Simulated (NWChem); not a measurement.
# LiF (SMILES [Li][F]) at 6 levels

We compute a comparison of 6 runs (HF/STO-3G, HF/3-21G, B3LYP/6-31G*, PBE0/def2-SVP, M06-2X/6-31G*) of LiF. 

The calculation is run with NWChem 7.3.0.

1 further run of the same task is left out (set aside as unsound or not needed). Runs told in other sessions of the task aren't counted.

**What is known from experiment.**

These values describe the gas-phase molecule, not the rock-salt crystal, and are taken from reference works.

Molecular spectroscopy gives a harmonic wavenumber ωe of 910.3 cm⁻¹ and a rotational constant Be of 1.345 cm⁻¹ for the X ¹Σ⁺ ground state [9]. Both fit the common isotopologue ⁷Li¹⁹F; with ⁶Li the first would be about 6% higher and the second about 12% higher. The counterpart of ωe is a computed harmonic wavenumber, not an anharmonic fundamental.

For the structure, one compilation gives an equilibrium distance of 1.56 Å [7] and another a bond length of 1.564 Å [8]. The second figure also follows from Be with the masses of ⁷Li and ¹⁹F.

The electric dipole moment is given as 6.3 D [2], 6.33 D [3] and 21.11 × 10⁻³⁰ C m [1]. The last two are the same value in different units, to within rounding.

In thermochemistry, the bond energy is put at 135.8 kcal/mol [4], 138 kcal/mol [6] and 573 kJ/mol [5], the last falling between the other two. These energies refer to separation into neutral atoms, although the molecule is strongly ionic near its equilibrium distance. Their spread of about 2 kcal/mol makes them a coarse test of a calculation.

For the gas-phase reaction Li + HF → LiF + H, the energy change is −0.95 kcal/mol with zero-point energy included and +3.50 kcal/mol without it [10]. The sign changes because the stiff vibration of HF holds much more zero-point energy than that of LiF. A difference of bare electronic energies therefore belongs beside the positive value.

Sources

[1] a printed reference work, on ionic bonding in gas-phase alkali halide molecules
[2] a printed reference work, on supercell quantum mechanical methods for crystal defects
[3] a printed reference work, on bond lengths and dipole moments of small molecules
[4] a printed reference work, on bonding in heteronuclear diatomic molecules
[5] a printed reference work, on melting points, boiling points and bond dissociation energies
[6] a printed reference work, on polar covalence and bond energies of gaseous halides
[7] a printed reference work, on thermodynamic properties and molecular dipole moments tables
[8] a printed reference work, on calculated and experimental geometries of small molecules
[9] a printed reference work, on spectroscopic constants of diatomic molecules
[10] a printed reference work, on ab initio potential surface of lithium-hydrogen fluoride reaction

This is context; the session makes no direct comparison.

### 1 The system as given

The species is LiF (2 atoms), meant as a singlet with charge 0. As SMILES, `[Li][F]`. The shape is that of a PBE0-D4/def2-TZVP optimisation.

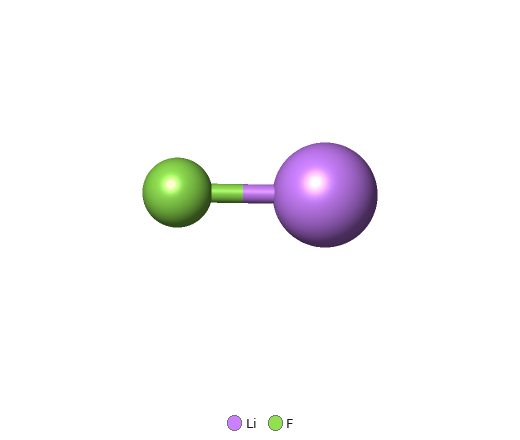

Viewed from a chosen angle; lithium purple, fluorine green.

### 2 Energy and forces at HF/STO-3G (run 1)

fli.nw

```
start fli
title "FLi"
memory total 2200 mb

geometry noautosym nocenter noautoz
Li    -0.664430     0.218370    -0.344950
F      0.664430    -0.218370     0.344950
end

basis spherical bse
* library STO-3G
end

scf
thresh 1e-08
maxiter 80
print low
end

task scf gradient
```

Run with:

```bash
nwchem fli.nw > fli.out
```

What it wrote:

```text
[...]
  functions       =    10
[...]
  wavefunction    = RHF
[...]
         Total SCF energy =   -105.362958872068
      One-electron energy =   -168.036023367612
      Two-electron energy =     53.512293833161
 Nuclear repulsion energy =      9.160770662383
        Time for solution =      0.0s
[...]
                         RHF ENERGY GRADIENTS
    atom               coordinates                        gradient
                 x          y          z           x          y          z
   1 Li     -1.255591   0.412659  -0.651861   -0.051548   0.016942  -0.026762
   2 F       1.255591  -0.412659   0.651861    0.051548  -0.016942   0.026762
 Task  times  cpu:        0.1s     wall:        0.1s
 Total times  cpu:        0.1s     wall:        0.1s
```

It took 0.66 s on 1 thread of Intel Xeon 6975P-C (Granite Rapids), shared host; peak memory 0.097 GiB.

### 3 Energy and forces at HF/3-21G (run 2)

fli.xyz

```xyz
2
FLi
Li    -0.664430     0.218370    -0.344950
F      0.664430    -0.218370     0.344950
```

fli.nw

```
echo
start fli
title "FLi"
memory 2200 mb

geometry units angstrom noautosym nocenter noautoz
   load fli.xyz
end

basis spherical bse
   * library 3-21G
end

scf
   thresh 1e-08
   maxiter 80
end

task scf gradient
```

Run with:

```bash
nwchem fli.nw > fli.out
```

What it wrote:

```text
[...]
  functions       =    18
[...]
  wavefunction    = RHF
[...]
         Total SCF energy =   -106.353603165113
      One-electron energy =   -169.021869840797
      Two-electron energy =     53.507496013302
 Nuclear repulsion energy =      9.160770662383
        Time for solution =      0.1s
[...]
                         RHF ENERGY GRADIENTS
    atom               coordinates                        gradient
                 x          y          z           x          y          z
   1 Li     -1.255591   0.412659  -0.651861   -0.012842   0.004221  -0.006667
   2 F       1.255591  -0.412659   0.651861    0.012842  -0.004221   0.006667
[...]
```

Wall time 0.72 s (1 thread of Intel Xeon 6975P-C (Granite Rapids), shared host); peak memory 0.099 GiB.

Runs 3 to 5 aren't shown in full; the table further down has their settings and results.

### 4 Energy and gradient at B3LYP/6-31G(d) (Cartesian functions) (run 6)

fli.nw

```
echo
start fli
title "FLi gradient"
memory stack 880 mb heap 220 mb global 1100 mb
charge 0

geometry units angstroms noautosym nocenter noautoz
 Li      -0.664430       0.218370      -0.344950
 F        0.664430      -0.218370       0.344950
end

basis cartesian
 * library 6-31G*
end

dft
 xc b3lyp
 mult 1
 grid xfine
 convergence energy 1e-08
 maxiter 100
 mulliken
 print medium
end

task dft gradient
```

Run with:

```bash
nwchem fli.nw > fli.out
```

What it wrote:

```text
[...]
          Wavefunction type:  closed shell.
          No. of atoms     :     2
          No. of electrons :    12
[...]
          Charge           :     0
          Spin multiplicity:     1
[...]
          AO basis - number of functions:    30
[...]
              XC Information
              --------------
                         B3LYP Method XC Potential
                     Hartree-Fock (Exact) Exchange  0.200
                        Slater Exchange Functional  0.800 local
                    Becke 1988 Exchange Functional  0.720 non-local
              Lee-Yang-Parr Correlation Functional  0.810
                  VWN I RPA Correlation Functional  0.190 local
[...]
 d= 0,ls=0.0,diis     1   -107.3309508295 -1.16D+02  5.88D-02  7.69D-01     0.2
[...]
 d= 0,ls=0.0,diis     7   -107.4176102128 -2.66D-09  7.53D-07  1.27D-10     1.0
         Total DFT energy =     -107.417610212783
      One electron energy =     -169.326965196767
           Coulomb energy =       65.198543974808
    Exchange-Corr. energy =      -12.449959653207
 Nuclear repulsion energy =        9.160770662383
[...]
      Total Density - Mulliken Population Analysis
     ---------------------------------------------
    Atom       Charge   Shell Charges
 -----------   ------   -------------------------------------------------------
    1 Li   3     2.47   2.00  0.09  0.32 -0.02  0.01  0.07
    2 F    9     9.53   1.99  0.93  3.29  1.00  2.27  0.04
[...]
  wavefunction    = closed shell
                         DFT ENERGY GRADIENTS
    atom               coordinates                        gradient
                 x          y          z           x          y          z
   1 Li     -1.255591   0.412659  -0.651861   -0.002395   0.000787  -0.001244
   2 F       1.255591  -0.412659   0.651861    0.002395  -0.000787   0.001244
[...]
```

Run time: 1.9 s. Hardware: 1 thread of Intel Xeon 6975P-C (Granite Rapids), shared host; peak memory 0.11 GiB.

### 5 The series

| run | level | iteration cap | module | energy (Eh) | largest force (eV/Å) | wall time |
| --- | --- | --- | --- | --- | --- | --- |
| 1 | HF/STO-3G | 80 | scf | -105.362959 | 3.111 | 0.66 s |
| 2 | HF/3-21G | 80 | scf | -106.353603 | 0.775 | 0.72 s |
| 3 | B3LYP/6-31G* (spherical functions) | 100 | dft | -107.416726 | 0.141 | 2.3 s |
| 4 | PBE0/def2-SVP | 100 | dft | -107.211616 | 0.491 | 1.5 s |
| 5 | M06-2X/6-31G* (spherical functions) | 100 | dft | -107.370174 | 0.178 | 3.3 s |
| 6 | B3LYP/6-31G* (Cartesian functions) | 100 | dft | -107.417610 | 0.145 | 1.9 s |

### 6 What came out

```
                       quantity          value
            run 6: total energy  -107.41761 Eh
           run 6: dipole moment         5.62 D
             run 6: HOMO energy       -7.16 eV
             run 6: LUMO energy       -1.34 eV
           run 6: HOMO–LUMO gap        5.81 eV
run 6: largest force on an atom     0.145 eV/Å
```

In words: Over runs 2, 4, 5, 6 the dipole moment (its size) runs from 5.62 D (B3LYP/6-31G*) to 5.89 D (HF/3-21G). The two ends differ in method and basis. Over runs 2, 5, 6 the HOMO–LUMO gap runs from 5.81 eV (B3LYP/6-31G*) to 11.76 eV (HF/3-21G). Totals of different functionals can't be ranked against each other. In run 1 the basis is minimal, so the values are rough. All runs together took 10 s, the longest 3.3 s.
